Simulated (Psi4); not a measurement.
**PF3 (SMILES FP(F)F): levels of theory compared**

Wanted: a comparison of 3 runs (HF/def2-SVP, B3LYP/6-31G*, PW91-D3(BJ)/6-311+G*) of PF3. 

Program for the calculation: Psi4 1.11.

1 further run of the same task is left out (it didn't finish).

**What is known from experiment.**

These values describe the free PF₃ molecule in the gas phase, a pyramidal symmetric top, and all come from reference works. The rotational constant for the axes perpendicular to the symmetry axis (A = B) is 7819.9 MHz, compiled from rotational spectroscopy [5]. Another compilation gives 0.260847 cm⁻¹ [4], which on conversion agrees to about 0.1 MHz.

All four fundamentals appear in two compilations each. The symmetric stretch ν₁ (A₁) is put at 893.2 cm⁻¹ [2] and 892 cm⁻¹ [3], and the symmetric bend ν₂ (A₁) at 486.5 cm⁻¹ [2] and 487 cm⁻¹ [3]. The degenerate stretch ν₃ (E) is put at 858.4 cm⁻¹ [2] and 860 cm⁻¹ [1], and the degenerate bend ν₄ (E) at 345.6 cm⁻¹ [2] and 344 cm⁻¹ [1]. Within each pair the difference is below 2 cm⁻¹. Because these are observed fundamentals, harmonic wavenumbers calculated for the static molecule should lie higher, by roughly 10 cm⁻¹ for the stretches.

The dipole moment is given as 1.03 D [9] and 1.0 D [7]. For the geometry, one work gives a P–F length of 157 pm and an F–P–F angle of 97.7° [6]. Another gives a length of 1.56 Å, from gas electron diffraction or microwave work [8].

The first ionisation energy is 12.30 eV [13]. This matches the vertical energy usually reported for PF₃; the adiabatic energy is lower. The electron affinity is given as −1 eV [13], the negative sign meaning that the anion lies above the neutral molecule and a free electron.

The enthalpy of formation is less settled. The standard value for the gas is given as −958.4 kJ/mol [10], whereas other compilations have about −919 kJ/mol. A value of −944.8 kJ/mol, derived from the reaction of CaF₂ with PCl₃ [12], is 13.6 kJ/mol less negative than the first. An older value for the ideal gas, formed from the elements at 0 K, is −224.0 ± 0.9 kcal/mol [11]. Any comparison must use the same reference form of phosphorus, since red phosphorus lies below white by roughly 18 kJ/mol per mole of atoms.

Three geometric values are doubtful. A P–F length of 1.54 Å [7] is an old value and is short against the usual 1.57 Å. The accompanying F–P–F angle of 104° [7] is also old and is clearly too wide, the usual angle being about 97.8°. An angle of 96.9°, from gas electron diffraction or microwave work [8], is much closer but still slightly low, and later gas-phase work favours the larger angle.

Sources

[1] a printed reference work, on vibrational frequencies and rotational constants of small molecules
[2] a printed reference work, on vibrational frequencies of pyramidal inorganic molecules and ions
[3] a printed reference work, on rotational constants, vibrational frequencies and rotation barriers of molecules
[4] a printed reference work, on rotational constants and geometries of four-atomic molecules
[5] a printed reference work, on rotational energy levels of symmetric rotor molecules
[6] a printed reference work, on bonding and geometry of period 3 fluorides
[7] a printed reference work, on dipole moments and bond data of small molecules
[8] a printed reference work, on shapes of AB3 molecules and bond angles
[9] a printed reference work, on dielectric and dipole properties of inorganic substances
[10] a printed reference work, on standard thermodynamic properties of inorganic substances
[11] a printed reference work, on enthalpies of formation of small gas molecules
[12] a printed reference work, on thermochemistry and electrode potentials of phosphorus compounds
[13] a printed reference work, on absolute electronegativity and hardness of atoms and ligands

This is context; the session makes no direct comparison.

### Step 1. Starting point

The species is PF3 (4 atoms), meant as a singlet with charge 0. As SMILES, `FP(F)F`. The shape is that of a GFN2-xTB optimisation.

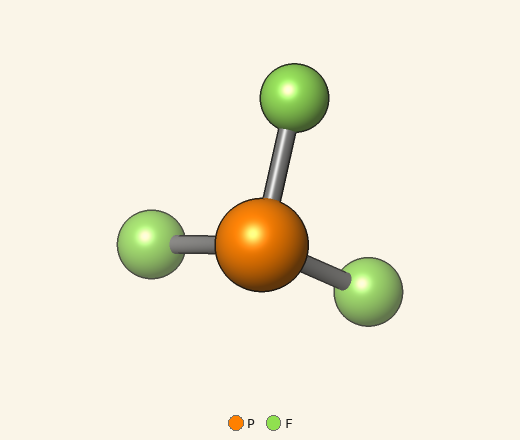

Viewed from a chosen angle; phosphorus orange, fluorine green.

### Step 2. Energy and gradient at HF/def2-SVP (run 1)

job.py

```python
import psi4

psi4.set_memory('1600 MB')
psi4.set_num_threads(1)
psi4.set_output_file('f3p.out', False)

geom = psi4.geometry("""
P     -0.004630     0.005090     0.642290
F      1.349610    -0.029560    -0.203150
F     -0.648490     1.180250    -0.228190
F     -0.696500    -1.155780    -0.210950
symmetry c1
""")

options = {'puream': True, 'e_convergence': 1e-09, 'd_convergence': 1e-08, 'scf_type': 'pk'}
psi4.set_options(options)

result, w = psi4.gradient('hf/def2-SVP', return_wfn=True)
psi4.oeprop(w, 'MULLIKEN_CHARGES', 'MAYER_INDICES', 'QUADRUPOLE')
print('gradient / Eh bohr^-1')
print(result.np.round(6))
print(f'energy = {w.energy():.10f} Eh')
```

Run with:

```bash
python job.py
```

f3p.out:

```text
[...]
  Running in c1 symmetry.
[...]
  Nuclear repulsion =  189.190298219164447
[...]
  Multiplicity = 1
[...]
  Nalpha       = 21
  Nbeta        = 21
[...]
    Number of basis functions: 60
[...]
   @RHF iter   1:  -638.70013369183175   -6.37147e-01   7.58624e-03 ADIIS/DIIS
[...]
   @RHF iter  10:  -638.78096703598089   -5.45697e-12   7.38212e-09 DIIS
[...]
  @RHF Final Energy:  -638.78096703598089
   => Energetics <=
    Nuclear Repulsion Energy =            189.1902982191644469
    One-Electron Energy =               -1265.0138421348592601
    Two-Electron Energy =                 437.0425768797138062
    Total Energy =                       -638.7809670359808933
[...]
  -Total Gradient:
     Atom            X                  Y                   Z
    ------   -----------------  -----------------  -----------------
       1        0.000195896102     0.000600430540     0.056187070167
       2        0.008102842002    -0.000352103265    -0.018409856616
       3       -0.003983435976     0.007344070233    -0.018882198575
       4       -0.004315302128    -0.007592397506    -0.018895014979
[...]
 Multipole Moments:
 ------------------------------------------------------------------------------------
     Multipole            Electronic (a.u.)      Nuclear  (a.u.)        Total (a.u.)
 ------------------------------------------------------------------------------------
 L = 1.  Multiply by 2.5417464519 to convert [e a0] to [Debye]
 Dipole X            :         -0.0017650           -0.0024701           -0.0042351
 Dipole Y            :          0.0050427            0.0027170            0.0077597
 Dipole Z            :          0.5562789            0.3428508            0.8991298
 Magnitude           :                                                    0.8991732
 L = 2.  Multiply by 1.3450342976 to convert [e a0^2] to [Debye ang]
 Quadrupole XX       :       -108.8013195           87.6488981          -21.1524214
 Quadrupole XY       :          0.0097217           -0.0099972           -0.0002755
[...]
  Mulliken Charges: (a.u.)
   Center  Symbol    Alpha    Beta     Spin     Total
       1     P     6.82798  6.82798  0.00000  1.34404
       2     F     4.72373  4.72373  0.00000 -0.44746
       3     F     4.72409  4.72409  0.00000 -0.44817
       4     F     4.72420  4.72420  0.00000 -0.44841
   Total alpha = 21.00000, Total beta = 21.00000, Total charge =  0.00000
  Mayer Bond Indices:
[...]
```

The script printed:

```text
gradient / Eh bohr^-1
[[ 0.000196  0.0006    0.056187]
 [ 0.008103 -0.000352 -0.01841 ]
 [-0.003983  0.007344 -0.018882]
 [-0.004315 -0.007592 -0.018895]]
energy = -638.7809670360 Eh
```

It took 3.3 s on 1 thread of Intel Xeon Platinum 8488C (Sapphire Rapids), shared host; peak memory 0.2 GiB.

### Step 3. Energy and forces at B3LYP/6-31G(d) (spherical functions) (run 2)

calc.py

```python
import psi4

psi4.set_memory('1600 MB')
psi4.set_num_threads(1)
psi4.set_output_file('psi4.out', False)

mol = psi4.geometry("""
0 1
P     -0.004630     0.005090     0.642290
F      1.349610    -0.029560    -0.203150
F     -0.648490     1.180250    -0.228190
F     -0.696500    -1.155780    -0.210950
symmetry c1
no_reorient
no_com
""")

options = {'basis': '6-31G*', 'puream': True, 'e_convergence': 1e-09, 'd_convergence': 1e-08, 'scf_type': 'pk', 'dft_radial_points': 99, 'dft_spherical_points': 590}
psi4.set_options(options)

e_tot = psi4.gradient('b3lyp')
print('gradient / Eh bohr^-1')
print(e_tot.np.round(6))
for k, v in sorted(psi4.core.scalar_variables().items()):
    print(f'{k:45s} {v:18.10f}')
```

Run with:

```bash
python calc.py
```

psi4.out:

```text
[...]
  Running in c1 symmetry.
[...]
  Nuclear repulsion =  189.190298219164447
[...]
  Multiplicity = 1
[...]
  Nalpha       = 21
  Nbeta        = 21
[...]
    Number of basis functions: 60
[...]
   @RKS iter   1:  -640.85797045675019   -2.71370e-01   8.97623e-03 DIIS/ADIIS
[...]
   @RKS iter  10:  -640.94826483470194   -6.82121e-13   3.50166e-09 DIIS
[...]
    Orbital Energies [Eh]
    ---------------------
    Doubly Occupied:
       1A    -77.247942     2A    -24.716184     3A    -24.715878
       4A    -24.715743     5A     -6.706618     6A     -4.870072
       7A     -4.870065     8A     -4.863161     9A     -1.259332
      10A     -1.204602    11A     -1.204191    12A     -0.662645
      13A     -0.541177    14A     -0.541017    15A     -0.511119
      16A     -0.466015    17A     -0.465913    18A     -0.424958
      19A     -0.424740    20A     -0.412103    21A     -0.333904
[...]
  @RKS Final Energy:  -640.94826483470194
   => Energetics <=
    Nuclear Repulsion Energy =            189.1902982191644469
    One-Electron Energy =               -1266.3753964973743678
    Two-Electron Energy =                 480.4355513811886453
    DFT Exchange-Correlation Energy =     -44.1987179376807973
    Empirical Dispersion Energy =           0.0000000000000000
    VV10 Nonlocal Energy =                  0.0000000000000000
    Total Energy =                       -640.9482648347020586
[...]
 Multipole Moments:
 ------------------------------------------------------------------------------------
     Multipole            Electronic (a.u.)      Nuclear  (a.u.)        Total (a.u.)
 ------------------------------------------------------------------------------------
 L = 1.  Multiply by 2.5417464519 to convert [e a0] to [Debye]
 Dipole X            :          0.0502822           -0.0526667           -0.0023845
 Dipole Y            :         -0.0523432            0.0577122            0.0053690
 Dipole Z            :         -6.6742230            7.2825132            0.6082902
 Magnitude           :                                                    0.6083186
[...]
  -Total Gradient:
     Atom            X                  Y                   Z
    ------   -----------------  -----------------  -----------------
       1        0.000416956174     0.000365598609     0.026834416294
       2       -0.008655111374     0.000061086117    -0.008741235525
       3        0.004013115002    -0.007226069431    -0.008931743481
       4        0.004247663260     0.006778983625    -0.009141741258
[...]
```

Standard output:

```text
gradient / Eh bohr^-1
[[ 4.1700e-04  3.6600e-04  2.6834e-02]
 [-8.6550e-03  6.1000e-05 -8.7410e-03]
 [ 4.0130e-03 -7.2260e-03 -8.9320e-03]
 [ 4.2480e-03  6.7790e-03 -9.1420e-03]]
CURRENT ENERGY                                   -640.9482648347
CURRENT REFERENCE ENERGY                         -640.9482648347
DD SOLVATION ENERGY                                 0.0000000000
DFT FUNCTIONAL TOTAL ENERGY                      -640.9482648347
DFT TOTAL ENERGY                                 -640.9482648347
DFT VV10 ENERGY                                     0.0000000000
DFT XC ENERGY                                     -44.1987179377
GRID ELECTRONS ALPHA                               21.0000002190
GRID ELECTRONS BETA                                21.0000002190
GRID ELECTRONS TOTAL                               42.0000004380
NUCLEAR REPULSION ENERGY                          189.1902982192
ONE-ELECTRON ENERGY                             -1266.3753964974
PCM POLARIZATION ENERGY                             0.0000000000
PE ENERGY                                           0.0000000000
SCF ITERATION ENERGY                             -640.9482648347
SCF ITERATIONS                                     10.0000000000
SCF TOTAL ENERGY                                 -640.9482648347
TWO-ELECTRON ENERGY                               480.4355513812
XC GRID RADIAL POINTS                              99.0000000000
XC GRID SPHERICAL POINTS                          590.0000000000
XC GRID TOTAL POINTS                           224720.0000000000
```

Run time: 9 s. Hardware: 1 thread of Intel Xeon Platinum 8488C (Sapphire Rapids), shared host; peak memory 0.58 GiB.

### Step 4. Energy and gradient at PW91-D3(BJ)/6-311+G(d) (run 3)

f3p.json

```json
{
  "schema_name": "qcschema_input",
  "schema_version": 1,
  "molecule": {
    "schema_name": "qcschema_molecule",
    "schema_version": 2,
    "symbols": ["P", "F", "F", "F"],
    "geometry": [-0.00874943, 0.00961871, 1.21375219, 2.55039328, -0.0558603, -0.38389786, -1.22546849, 2.23034926, -0.4312166, -1.31619425, -2.18410766, -0.39863773],
    "molecular_charge": 0,
    "molecular_multiplicity": 1
  },
  "driver": "gradient",
  "model": {
    "method": "pw91-d3bj2b",
    "basis": "6-311+G*"
  },
  "keywords": {
    "scf_type": "pk"
  }
}
```

Run with:

```bash
psi4 --qcschema f3p.json -n 1 --memory 1600MB
```

stdout:

```text
[...]
  Running in c1 symmetry.
[...]
  Nuclear repulsion =  189.190298270883147
[...]
  Multiplicity = 1
[...]
  Nalpha       = 21
  Nbeta        = 21
[...]
    Number of basis functions: 96
[...]
   @RKS iter   1:  -640.84653212533829   -1.09692e-01   7.64671e-03 DIIS/ADIIS
[...]
   @RKS iter  11:  -640.98288686430203   -7.95808e-12   1.95110e-09 DIIS
[...]
    Orbital Energies [Eh]
    ---------------------
    Doubly Occupied:
       1A    -76.494926     2A    -24.310064     3A    -24.309772
       4A    -24.309659     5A     -6.465577     6A     -4.688086
       7A     -4.688081     8A     -4.680131     9A     -1.188419
      10A     -1.133236    11A     -1.132853    12A     -0.624361
      13A     -0.510915    14A     -0.510772    15A     -0.477977
      16A     -0.435280    17A     -0.435163    18A     -0.393357
      19A     -0.393156    20A     -0.381206    21A     -0.315813
[...]
  @RKS Final Energy:  -640.98288686430203
   => Energetics <=
    Nuclear Repulsion Energy =            189.1902982708831473
    One-Electron Energy =               -1265.7632413719218221
    Two-Electron Energy =                 490.2194338226781838
    DFT Exchange-Correlation Energy =     -54.6285331867263011
    Empirical Dispersion Energy =          -0.0008443992153297
    VV10 Nonlocal Energy =                  0.0000000000000000
    Total Energy =                       -640.9828868643020314
[...]
 Multipole Moments:
 ------------------------------------------------------------------------------------
     Multipole            Electronic (a.u.)      Nuclear  (a.u.)        Total (a.u.)
 ------------------------------------------------------------------------------------
 L = 1.  Multiply by 2.5417464519 to convert [e a0] to [Debye]
 Dipole X            :         -0.0004497           -0.0024701           -0.0029198
 Dipole Y            :          0.0035565            0.0027170            0.0062736
 Dipole Z            :          0.3724647            0.3428508            0.7153155
 Magnitude           :                                                    0.7153490
[...]
  -Total Gradient:
     Atom            X                  Y                   Z
    ------   -----------------  -----------------  -----------------
       1        0.000521080624     0.000170930687     0.004035417866
       2       -0.021811061577     0.000662652161    -0.001289278054
       3        0.009652060685    -0.018325975528    -0.001256473987
       4        0.011010270008     0.017714765393    -0.001374646834
[...]
```

The result, in JSON:

```text
{
 "driver": "gradient",
 "model": {
  "method": "pw91-d3bj2b",
  "basis": "6-311+G*"
 },
 "success": true,
 "return_result": [0.0005210806235059358, 0.00017093068719744588, 0.004035417865935072, -0.021811061577228074, 0.0006626521608903885, -0.0012892780536996622, 0.009652060684941632, -0.018325975528004943, -0.0012564739874457828, 0.011010270007566552, 0.017714765393332343, -0.001374646834089638],
 "properties": {
  "calcinfo_nbasis": 96,
  "calcinfo_nmo": 96,
  "calcinfo_nalpha": 21,
  "calcinfo_nbeta": 21,
  "calcinfo_natom": 4,
  "nuclear_repulsion_energy": 189.19029827088315,
  "return_energy": -640.982886864302,
  "return_gradient": [0.0005210806235059358, 0.00017093068719744588, 0.004035417865935072, -0.021811061577228074, 0.0006626521608903885, -0.0012892780536996622, 0.009652060684941632, -0.018325975528004943, -0.0012564739874457828, 0.011010270007566552, 0.017714765393332343, -0.001374646834089638],
  "scf_one_electron_energy": -1265.7632413719218,
  "scf_two_electron_energy": 490.2194338226782,
  "scf_xc_energy": -54.6285331867263,
  "scf_dispersion_correction_energy": -0.0008443992153297282,
  "scf_dipole_moment": [-0.0029198437054889226, 0.006273552097927126, 0.7153155387047617],
  "scf_total_energy": -640.982886864302,
  "scf_total_gradient": [0.0005210806235059358, 0.00017093068719744588, 0.004035417865935072, -0.021811061577228074, 0.0006626521608903885, -0.0012892780536996622, 0.009652060684941632, -0.018325975528004943, -0.0012564739874457828, 0.011010270007566552, 0.017714765393332343, -0.001374646834089638],
  "scf_iterations": 11
 }
}
```

Wall time 9.3 s (1 thread of Intel Xeon Platinum 8488C (Sapphire Rapids), shared host); peak memory 0.55 GiB.

### Step 5. Overview of the runs

```tsv
run	level	integration grid	symmetry	energy (Eh)	dipole moment (D)	HOMO energy (eV)	LUMO energy (eV)	wall time
1	HF/def2-SVP	–	c1	-638.780967	2.29	-13.27	3.55	3.3 s
2	B3LYP/6-31G* (spherical functions)	99 radial × 590 angular	c1	-640.948265	1.55	-9.09	-0.41	9 s
3	PW91-D3(BJ)/6-311+G*	75 radial × 302 angular	auto	-640.982887	1.82	-8.59	-2.11	9.3 s
```

### Step 6. Results

| quantity | value |
| --- | --- |
| run 3: total energy | -640.98289 Eh |
| run 3: dipole moment | 1.82 D |
| run 3: HOMO energy | -8.59 eV |
| run 3: LUMO energy | -2.11 eV |
| run 3: HOMO–LUMO gap | 6.49 eV |
| run 3: dispersion energy | -2.22 kJ/mol |
| run 3: largest force on an atom | 1.124 eV/Å |

**Reading.** The dipole moment (its size) runs from 1.55 D (B3LYP/6-31G*) to 2.29 D (HF/def2-SVP). The two ends differ in method and basis. The HOMO–LUMO gap runs from 6.49 eV (PW91-D3(BJ)/6-311+G*) to 16.82 eV (HF/def2-SVP). Totals of different functionals can't be ranked against each other. All runs together took 22 s, the longest 9.3 s.
